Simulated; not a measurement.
# LaC2 (CaC2 type): from the first guess to the electronic structure, part 3 of 3

What volume does LaC2 (CaC2 type) take, and is it a metal or an insulator at this level? The pressure is brought towards zero step by step, and the electronic structure follows.

unnamed code; DFT HSE06, scalar-relativistic, plane waves, PAW (the target; the first runs use scalar-relativistic PBE). Earlier steps stand in the parts before.

## (6) The electronic structure

input.yaml

```yaml
crystal:
  lattice:
    - [-1.9679685796, 1.9679685796, 3.2727555851]
    - [1.9679685796, -1.9679685796, 3.2727555851]
    - [1.9679685796, 1.9679685796, -3.2727555851]
  atoms:
    - { symbol: La, position: [0.0, 0.0, 0.0] }
    - { symbol: C, position: [0.4020596115, 0.4020596115, 0.0] }
    - { symbol: C, position: [0.5979403885, 0.5979403885, 0.0] }
basis:
  ecutwfc: 420
  ecutrho_ratio: 4
kpoints:
  mp_grid: { grid: [8, 8, 8] }
  band_path:
    path:
      - [[0.0, 0.0, 0.0], [0.0, 0.0, 0.5], [0.25, 0.25, 0.25], [0.0, 0.5, 0.0], [0.0, 0.0, 0.0], [0.5, 0.5, -0.5], [0.34039599, 0.65960401, -0.34039599]]
      - [[-0.34039599, 0.34039599, 0.34039599], [0.0, 0.0, 0.0]]
      - [[0.0, 0.0, 0.5], [-0.18079199, 0.18079199, 0.5]]
      - [[0.5, 0.5, -0.18079199], [0.5, 0.5, -0.5]]
    npoints: 4
hamiltonian:
  xc: hse06
scf:
  occupations: { method: gaussian, width: 0.05 }
  n_extra_bands: 9
output:
  forces: true
  stress: true
  eigenvalues: true
  populations: true
  hubbard: { sites: [{ species: La, l: f }] }
  dos: { projected: true, de: 0.02 }
  bader: false
  write_density: true
  write_potential: true
  elf: true
  volumetric_format: npy
```

Launch:

```
$ dft run input.yaml --threads 4 --pin off --max-ram 8192MiB --backend cpu --events-out ev --progress --plain --runs-dir out
```

Output:

```text
Warning: output.stress: scf.convergence.dr2_threshold = 1e-7 eV (the SCF's general default) is looser than the 3e-10 eV advised for a printed stress (1e-10 eV for each atom of the cell: 3). What an SCF threshold leaves in a stress goes as its square root, and in the free energy as the threshold itself, and one threshold admits the most on a small cell: of the crystals measured, under no hybrid functional and no lock of the moments, on runs that ended without the residual-converged pass, on stresses that held no estimate of that error, the worst erred by over 100 MPa in a component at 1e-7 eV an atom and by under 5 at 1e-10. Set scf.convergence.dr2_threshold to 3e-10 eV or tighter. The threshold is an SCF's pass mark: one that does not reach it within its budget of iterations ends unconverged, or closes short of it on a stop that the run arms, and scf.convergence.dr2_threshold's page says what that costs each kind of run
Warning: output.stress: scf.exx.energy_threshold = 1e-6 eV is looser than the 3e-8 eV advised for a stress under a hybrid functional (1e-8 eV for each atom of the cell: 3). Every SCF of the exchange loop can meet its threshold on dr2 while the loop round them stops early: no threshold on dr2 bounds what that leaves in the stress. Set scf.exx.energy_threshold to 3e-8 eV or tighter. The threshold is the loop's pass mark: a loop that does not reach it within its budget of cycles ends unconverged, and scf.exx.energy_threshold's page has the law
Warning: RAYON_NUM_THREADS=4 ignored (pool sized by the plan → 4); use --threads N
La: projections on atomic orbitals take those of the free atom [Kr 4d10] 4f0 5s2 5p6 5d1 6s2, of charge +0.00 (hamiltonian.pseudopotentials.projection_atoms); the dataset's partial waves leave at most 1.9e-5 of an orbital's norm unspanned inside its sphere
scf.n_extra_bands = 9 over 10 filled bands (N_el = 19.0): the run solves 19 bands
Engine: dft, aarch64-unknown-linux-gnu
Pseudopotentials: kind: paw
Pseudopotential: La, paw, valence charge 11, recommended cutoff 420 eV (normal), La.paw
Pseudopotential: C, paw, valence charge 4, recommended cutoff 420 eV (normal), C.paw
Functional definition: HSE06
  parameter a = 0.25
  parameter omega = 0.11/bohr
  exchange = pbe_x - a*pbe_x_sr(omega) + a*exact_x_sr(omega)
  correlation = pbe_c
Crystal: 3 atoms, lattice volume = 50.700 Å³
Basis set: ecut = 420 eV, 1007 PW (Γ), exchange–correlation on 60×60×60 points (8 copies of the dense FFT grid, shifted against one another)
Bands: 19, of which v1, the nominal top of the filled ones, is band 10 counted from 1 (9 counted from 0)
Symmetry: 16 space group operations
Space group: I4/mmm (ITA 139), of the structure as read, at distance tolerance 3.7e-5 Å
k-points: 59 of 512
Non-local potential: La, projectors of the file, l = 0: 3, l = 1: 2, l = 2: 2, l = 3: 3
Non-local potential: C, projectors of the file, l = 0: 2, l = 1: 2, l = 2: 1
PAW form: soft (Blöchl's): semilocal exchange-correlation on the pseudo side does not see the compensation charge
PAW frozen core: La, regenerated for the run's functional, and the local potential with it (the file was generated under x = pbe(κ = 0.804, μ = 0.2195149727645171), c = pbe(β = 0.06672455060314922))
PAW frozen core: C, regenerated for the run's functional, and the local potential with it (the file was generated under x = pbe(κ = 0.804, μ = 0.2195149727645171), c = pbe(β = 0.06672455060314922))
PAW one-centre angular grid: La, 590 points (default); XC on 64 Gauss nodes
PAW one-centre angular grid: C, 110 points (default); XC on 64 Gauss nodes
Initial density: superposition of atomic densities (neutral atoms: chi_scale 0, normalization atom), corrected by the library's trained network
Initial wavefunctions: pseudopotential atomic-orbital guess
Functional: x = pbe(κ = 0.804, μ = 0.2195149727645171), c = pbe(β = 0.06672455060314922), warm-up for x = pbe(κ = 0.804, μ = 0.2195149727645171) + 0.25 (exact − pbe) at short range (hse, ω = 0.20786987370883472 Å⁻¹), c = pbe(β = 0.06672455060314922); HSE06 as pw.x's `hse` composes it (authors' and Libxc's form: `xc: wpbeh`)
SCF iter   1: F=—  HF=-6752.462948 eV  |F-HF|=—  |Δ(HF+E_count)|=         —  Δρ=2.88e-3  dr2=7.13e-3  ethr=1.77e-3  ⟨swp⟩=5.0  Hψ=4921  notcnv=0
preconditioner: auto → none  [insulator: Δε(μ)=0.061 eV  Ē_g=12.032 eV  σ=0.050 eV  W_gap=0.59  n_scr=14 (ndim 8)  ℏωp=21.5 eV  f_vac=0.000  D(μ)=0.93/eV (n_scr^D=0)]
SCF iter   2: F=—  HF=-6752.464359 eV  |F-HF|=—  |Δ(HF+E_count)|=   1.41e-3  Δρ=1.82e-3  dr2=2.15e-3  ethr=3.75e-5  ⟨swp⟩=4.3  Hψ=3442  notcnv=0  defer=2
preconditioner: auto → Kerker (q_TF=auto, 2.317 Å⁻¹)  [metal: Δε(μ)=0.040 eV  Ē_g=11.929 eV  σ=0.050 eV  W_gap=0.42  n_scr=14 (ndim 8)  ℏωp=21.5 eV  f_vac=0.000  D(μ)=1.01/eV (n_scr^D=8)]
SCF iter   3: F=—  HF=-6752.464223 eV  |F-HF|=—  |Δ(HF+E_count)|=   1.36e-4  Δρ=7.97e-4  dr2=2.19e-4  ethr=1.13e-5  ⟨swp⟩=3.3  Hψ=2468  notcnv=0  defer=3
iter 4 solved again at ethr=4.67e-8 eV; its pass at ethr=1.15e-6 eV (dr2=8.87e-6 eV) is discarded
SCF iter   4: F=—  HF=-6752.464722 eV  |F-HF|=—  |Δ(HF+E_count)|=   4.99e-4  Δρ=1.52e-4  dr2=9.34e-6  ethr=4.67e-8  ⟨swp⟩=4.2  Hψ=4299  notcnv=0  defer=1
SCF iter   5: F=—  HF=-6752.464727 eV  |F-HF|=—  |Δ(HF+E_count)|=   4.99e-6  Δρ=5.74e-5  dr2=1.84e-6  ethr=4.67e-8  ⟨swp⟩=2.1  Hψ=1697  notcnv=0  defer=1
SCF iter   6: F=—  HF=-6752.464728 eV  |F-HF|=—  |Δ(HF+E_count)|=   1.16e-6  Δρ=1.53e-5  dr2=1.14e-7  ethr=9.71e-9  ⟨swp⟩=3.3  Hψ=1940  notcnv=0  defer=1
SCF iter   7: F=—  HF=-6752.464728 eV  |F-HF|=—  |Δ(HF+E_count)|=   5.60e-8  Δρ=3.26e-6  dr2=3.81e-9  ethr=6.01e-10  ⟨swp⟩=4.2  Hψ=2350  notcnv=0
SCF iter   8: F=-6752.464728 eV  HF=-6752.464728 eV  |F-HF|=1.76e-10  |Δ(HF+E_count)|=   1.45e-9  Δρ=8.66e-7  dr2=2.11e-10  ethr=2.00e-11  ⟨swp⟩=3.8  Hψ=2146  notcnv=0
SCF 1 converged in 8 iterations: F = -6752.464728 eV  dr2 = 2.11e-10
Initial density: handed on by an earlier stage of this run
Initial wavefunctions: those handed on with the density
Functional: x = pbe(κ = 0.804, μ = 0.2195149727645171) + 0.25 (exact − pbe) at short range (hse, ω = 0.20786987370883472 Å⁻¹), c = pbe(β = 0.06672455060314922); HSE06 as pw.x's `hse` composes it (authors' and Libxc's form: `xc: wpbeh`)
Exchange kernel: α = 0.2500, screened, ω = 0.2079 Å⁻¹, Wigner–Seitz truncation, v(0) = 1046.9315 eV·Å³, q-mesh 8×8×8, nearest image of the exchange supercell L = 31.49 Å, pair-density grid 18×18×18, without the augmentation charges, whose exchange is taken in its separable form by FFT convolution over the k-point mesh (sized by the pseudopotential files, 24×24×24 at the most), smooth part of the exact exchange by density-matrix convolution
Frozen-core exchange: fock
iter 1 solved again at ethr=1.58e-4 eV; its pass at ethr=1.00e-1 eV (dr2=3.00e-2 eV) is discarded
SCF iter   1: F=—  HF=-6757.049701 eV  |F-HF|=—  |Δ(HF+E_count)|=         —  Δρ=7.05e-3  dr2=3.51e-2  ethr=1.58e-4  ⟨swp⟩=6.6  Hψ=6723  notcnv=0
preconditioner: auto → none  [insulator: Δε(μ)=0.072 eV  Ē_g=15.078 eV  σ=0.050 eV  W_gap=0.55  n_scr=14 (ndim 8)  ℏωp=21.5 eV  f_vac=0.000  D(μ)=0.44/eV (n_scr^D=0)]
SCF iter   2: F=—  HF=-6757.033587 eV  |F-HF|=—  |Δ(HF+E_count)|=   1.61e-2  Δρ=2.95e-3  dr2=3.23e-3  ethr=1.58e-4  ⟨swp⟩=4.9  Hψ=3835  notcnv=0
SCF iter   3: F=—  HF=-6757.040556 eV  |F-HF|=—  |Δ(HF+E_count)|=   6.97e-3  Δρ=1.22e-3  dr2=5.75e-4  ethr=1.41e-5  ⟨swp⟩=4.9  Hψ=3464  notcnv=0
SCF iter   4: F=—  HF=-6757.040366 eV  |F-HF|=—  |Δ(HF+E_count)|=   1.90e-4  Δρ=4.62e-4  dr2=6.28e-5  ethr=2.93e-6  ⟨swp⟩=3.3  Hψ=2505  notcnv=0
SCF iter   5: F=—  HF=-6757.040362 eV  |F-HF|=—  |Δ(HF+E_count)|=   3.96e-6  Δρ=4.09e-5  dr2=2.26e-5  ethr=2.30e-7  ⟨swp⟩=2.4  Hψ=1765  notcnv=0
SCF iter   6: F=—  HF=-6757.040562 eV  |F-HF|=—  |Δ(HF+E_count)|=   2.00e-4  Δρ=1.94e-4  dr2=2.68e-5  ethr=5.57e-9  ⟨swp⟩=5.5  Hψ=4625  notcnv=0  defer=10
SCF iter   7: F=-6757.040552 eV  HF=-6757.040553 eV  |F-HF|=1.24e-6  |Δ(HF+E_count)|=   8.50e-6  Δρ=4.41e-5  dr2=1.86e-6  ethr=5.57e-9  ⟨swp⟩=5.1  Hψ=2796  notcnv=0
SCF 2 stopped early in 7 iterations: F = -6757.040552 eV  dr2 = 1.86e-6
  Residual-converged pass: ⟨swp⟩=3.5  Hψ=2264  notcnv=0  max |occ|·‖R‖ = 6.6e-6 eV (tolerance 6.7e-6 eV)  dr2=1.86e-6  dr2_onsite=2.69e-8  max |Δocc| = 2.6e-10
hybrid outer 1: dexx = +8.712e-3 eV, tail = 2.45e-5 eV
Exchange kernel: α = 0.2500, screened, ω = 0.2079 Å⁻¹, Wigner–Seitz truncation, v(0) = 1046.9315 eV·Å³, q-mesh 8×8×8, nearest image of the exchange supercell L = 31.49 Å, pair-density grid 18×18×18, without the augmentation charges, whose exchange is taken in its separable form by FFT convolution over the k-point mesh (sized by the pseudopotential files, 24×24×24 at the most), smooth part of the exact exchange by density-matrix convolution
Frozen-core exchange: fock
SCF iter   1: F=—  HF=-6757.040380 eV  |F-HF|=—  |Δ(HF+E_count)|=         —  Δρ=6.83e-5  dr2=3.13e-6  ethr=6.46e-7  ⟨swp⟩=6.2  Hψ=3697  notcnv=0
preconditioner: auto → none  [insulator: Δε(μ)=0.065 eV  Ē_g=14.845 eV  σ=0.050 eV  W_gap=0.52  n_scr=14 (ndim 8)  ℏωp=21.5 eV  f_vac=0.000  D(μ)=0.48/eV (n_scr^D=0)]
SCF iter   2: F=—  HF=-6757.040379 eV  |F-HF|=—  |Δ(HF+E_count)|=   8.45e-7  Δρ=2.12e-5  dr2=1.41e-7  ethr=1.51e-8  ⟨swp⟩=3.3  Hψ=2017  notcnv=0
SCF iter   3: F=—  HF=-6757.040380 eV  |F-HF|=—  |Δ(HF+E_count)|=   4.56e-7  Δρ=7.55e-6  dr2=2.77e-8  ethr=4.52e-10  ⟨swp⟩=5.1  Hψ=3858  notcnv=0  defer=6
SCF iter   4: F=—  HF=-6757.040380 eV  |F-HF|=—  |Δ(HF+E_count)|=   6.64e-9  Δρ=9.49e-7  dr2=8.98e-10  ethr=1.30e-10  ⟨swp⟩=3.2  Hψ=2064  notcnv=0
SCF iter   5: F=-6757.040380 eV  HF=-6757.040380 eV  |F-HF|=2.18e-11  |Δ(HF+E_count)|=   6.47e-9  Δρ=4.91e-7  dr2=1.47e-10  ethr=1.43e-12  ⟨swp⟩=5.7  Hψ=4316  notcnv=0  defer=18  reapply=3
SCF 3 converged in 5 iterations: F = -6757.040380 eV  dr2 = 1.47e-10
  Residual-converged pass: ⟨swp⟩=2.6  Hψ=1752  notcnv=0  max |occ|·‖R‖ = 2.7e-7 eV (tolerance 2.7e-7 eV)  dr2=1.47e-10  dr2_onsite=4.24e-12  max |Δocc| = 8.8e-14
hybrid outer 2: dexx = +5.411e-7 eV, tail = 7.87e-9 eV, Δε = 4.46e-3 eV (about 1.02e-4 eV left of the loop's levels), ΔF = 5.67e-3 eV/Å (tail 6.00e-4)
NSCF: frozen V_eff on 40 k-points
hybrid SCF converged: 2 outer / 12 inner (+8 warm-up), last move |dexx| = 5.41e-7 eV, tail = 7.87e-9 eV
Stability not checked: this state was not tested for a lower state beside it, because the functional holds exact exchange (a hybrid, or Hartree-Fock), whose exchange loop this test does not read (fock_operator; see scf.lower_state_search)
Free energy (F): -6757.040380 eV
Frozen-core exchange: fock
Harris-Foulkes:  -6757.040380 eV  (|F-HF|=2.18e-11)
Internal energy: -6757.039782 eV  (E = F + TS)
E sigma→0 (E₀):  -6757.040081 eV
Entropy (-TS):   -0.000598 eV (-0.199 meV/atom)
Fermi energy:    10.731551 eV
--- Per-component energies (eV) ---
  E_band       = -53.969352
  E_kinetic    = 365.372800
  E_local      = -506.877743  (includes V_loc(G=0)·N_el)
  E_nonlocal   = 148.843466
  E_hartree    = 152.415824
  E_xc         = -190.139063
  E_vxc        = -213.246498  (∫ρ·V_xc dr)
  E_exx        = -39.110665  (= α·E_x^exact, valence–valence)
  E_paw        = -5623.490394  (= ΣΔE_a)
  E_vpaw       = -74.671435  (= ΣTr[D̂ρ^β])
  E_aug_tail   = 0.000012  (compensation charges beyond the density's cutoff)
  E_ewald      = -1063.849519
  E_core_change = -0.204499  (= ΣΔE_core)
  E_smearing   = -0.000598  (= −TS)
  E_closure    = -0.000000  (closes the sum)
  Σ components = -6757.040380   (vs F -6757.040380, Δ=-9.09e-13)
--- Forces (eV/Å), atoms counted from 1 ---
  atom   1  La     0.00000000     0.00000000     0.00000000
  atom   2  C      0.00000000     0.00000000    -0.00022417
  atom   3  C      0.00000000    -0.00000000     0.00022417
  max |Σ_I F_I| component: 1.39e-17 eV/Å
--- Stress (GPa, compression-positive) ---
        0.259327       0.000000       0.000000
        0.000000       0.259327      -0.000000
        0.000000      -0.000000       0.246346
  P = ⅓ Tr σ = 0.2550 GPa (2.550 kbar)
--- Band table (eV; the first three rows and the last of 59) ---
  k-point 0: bands = ["-24.7960", "-7.1740", "-7.1740", "-7.0475", "-6.4311", "4.4739", "4.5357", "6.6480", "6.6480", "10.5870", "10.5870", "11.4433", "13.5364", "14.1224", "14.2063", "15.1934", "15.2775", "15.2775", "15.5281"]
  k-point 1: bands = ["-24.7759", "-7.7847", "-7.2478", "-7.0849", "-5.7423", "4.3485", "4.5994", "5.8939", "6.5733", "10.0085", "11.3472", "12.1178", "13.9460", "14.4919", "14.9679", "15.2083", "15.2628", "15.3041", "15.5396"]
  k-point 2: bands = ["-24.7280", "-8.2334", "-7.4230", "-7.1770", "-5.3792", "4.2143", "4.6991", "5.5126", "6.5395", "9.0147", "13.0995", "13.6249", "14.3253", "14.9423", "15.0278", "15.2623", "15.3167", "15.3790", "15.6733"]
  k-point 58: bands = ["-24.7214", "-7.9015", "-7.3570", "-7.3570", "-6.3388", "3.8968", "6.4075", "6.4075", "6.8327", "9.9841", "14.7717", "14.9035", "14.9118", "14.9118", "14.9993", "15.0241", "15.4311", "15.4311", "15.4617"]
--- Löwdin populations: 3 sites ---
  site symbol       q [e]
     0     La     10.2624
     1      C      4.3378
     2      C      4.3378
  spilling = 0.003262 (of n_electrons = 19.000000)
--- Occupation matrices: 1 shell (Löwdin-built; ε = 2.00e-2, provisional) ---
  La0 f_4F: site group D4h (4/mmm)
  La0 f_4F -      Tr n = 0.0788  λ = 0.005 0.006 0.006 0.009 0.012 0.012 0.028  [7× z3 0.14 Eu(0.57)]
  Tr n, λ and their labels are of the run-group-symmetrised matrices; stabiliser: 32 of 32 elements of G0×{1,Θ} (closed), max defect 5.8e-17 at τ = 4.2e-3
```

Run time: 5.4 min. Hardware: 4 threads of Arm Neoverse V2, shared host; peak memory 3.3 GiB.

This gives: volume 16.900 Å³/atom, pressure 0.26 GPa, no gap.

From the band file, the three levels under and over the Fermi level at the path's corners (eV, zero at the Fermi level):

```
point             filled           empty
    Γ  -4.08 -0.14 -0.14  0.71 2.81 3.39
    X  -4.59 -4.01 -2.71  3.22 3.81 4.03
    P  -3.37 -0.27 -0.27  4.08 4.08 4.31
    N  -6.04 -5.62 -3.41  1.63 2.50 3.57
    M  -4.32 -3.90 -0.75  4.04 4.17 4.18
    S  -5.71 -5.25 -4.26  1.60 2.29 2.92
   S0  -5.71 -5.25 -4.26  1.60 2.29 2.92
    R  -4.66 -4.39 -0.82  2.99 3.49 3.93
    G  -4.66 -4.39 -0.82  2.99 3.49 3.93
```

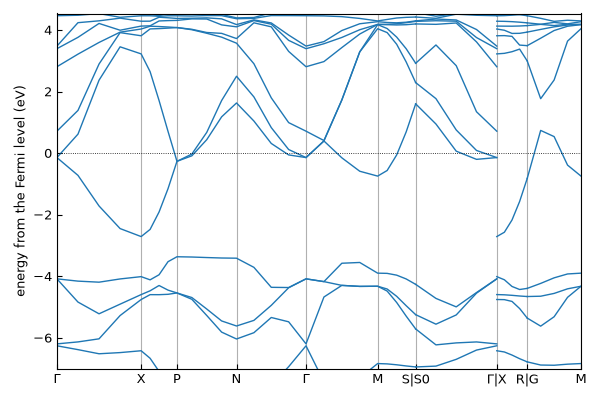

Bands along the path. Levels are joined in order of energy over 4 intervals a leg, so crossings can look like kinks. Deeper bands lie below the window.

Counts of states by energy window, in eV from the Fermi level:

```
from  to  total  La 4f  C 2p  La 5d  C 2s
  -7  -6   0.55   0.01  0.20   0.06  0.23
  -6  -5   2.22   0.02  1.66   0.33  0.05
  -5  -4   2.58   0.04  1.97   0.32  0.09
  -4  -3   1.18   0.02  0.76   0.12  0.16
  -3  -2   0.05   0.00  0.02   0.03  0.00
  -2  -1   0.27   0.01  0.09   0.16  0.00
  -1   0   0.57   0.03  0.20   0.32  0.01
   0   1   0.99   0.09  0.31   0.55  0.02
   1   2   1.09   0.17  0.36   0.51  0.01
   2   3   1.59   0.46  0.52   0.54  0.01
   3   4   2.24   1.21  0.21   0.67  0.03
```

Below -7 eV the file holds 1.5 more states, down to its end at -10 eV.

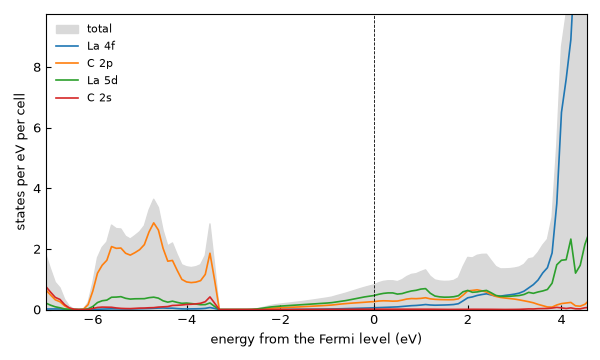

Total and projected density of states, in bins of 0.1 eV; the range shown is -7 to 4.534 eV. The tallest peak, 19 states per eV at 4.5 eV, runs off the scale.

The maps below are laid out on this run's own conventional cell (a, b, c = 3.936, 3.936, 6.546 Å).

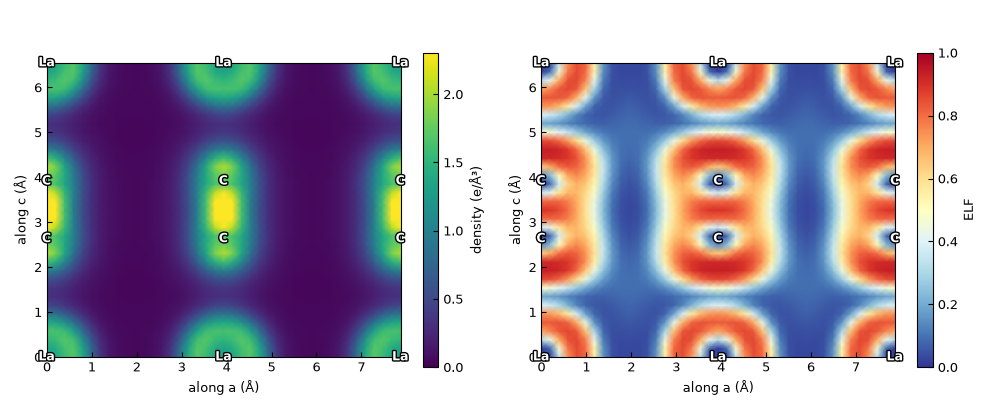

Density (left) and ELF (right) in a lattice plane of the grid's cell (edges 3.94 and 6.55 Å, at 0.000 of the third edge), which holds La and C. Only atoms in the plane are labelled; the density scale stops at 2.30 e/Å³. Both are smooth fields of the valence electrons: close to the nuclei they are not physical.

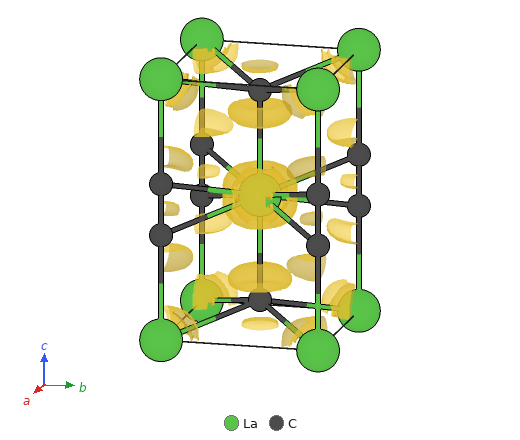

Surface of ELF = 0.84, drawn in one cell.

Maxima of ELF outside the ion cores: 0.93 in the shell around C, 0.7 Å from C; 0.90 on the C–C line, 0.6 Å from C.

## (7) Results

The summary covers parts 1 to 3. Changes of volume or cell count from the first structure of part 1.

| quantity | value |
| --- | --- |
| space group | I4/mmm (No. 139) |
| conventional cell | a = 3.936 Å, b = 3.936 Å, c = 6.546 Å, α = 90.00°, β = 90.00°, γ = 90.00° |
| volume | 16.900 Å³/atom |
| pressure | 0.26 GPa |
| gap | none (metal) |
| states at the Fermi level | about 0.8 per eV per cell |
| highest ELF outside the cores | 0.93, about 0.7 Å from C |

Over the 3 runs shown the cell moved from 17.12 to 16.90 Å³/atom, a change of -1.3 %, where the pressure is zero within 0.26 GPa. HSE06 puts the volume about 1 % below the PBE estimate. Bands cross the Fermi level, so it is a metal at this level; the largest share of the states at the Fermi level is La 5d (58 % of the projected weight, then C 2p with 33 %). A measured lattice constant a of LaC2 is 3.934 Å (a printed reference work, data compilation); the calculated 3.936 Å misses it by 0.0 %. The calculation is for 0 K without zero-point motion. Against the measured lattice constant c of LaC2, 6.572 Å (a printed reference work, data compilation), the calculated 6.546 Å is off by -0.4 %. The program warned that the SCF threshold is loose for the stress of this hybrid run. For a metal under a hybrid functional this mesh is coarse.
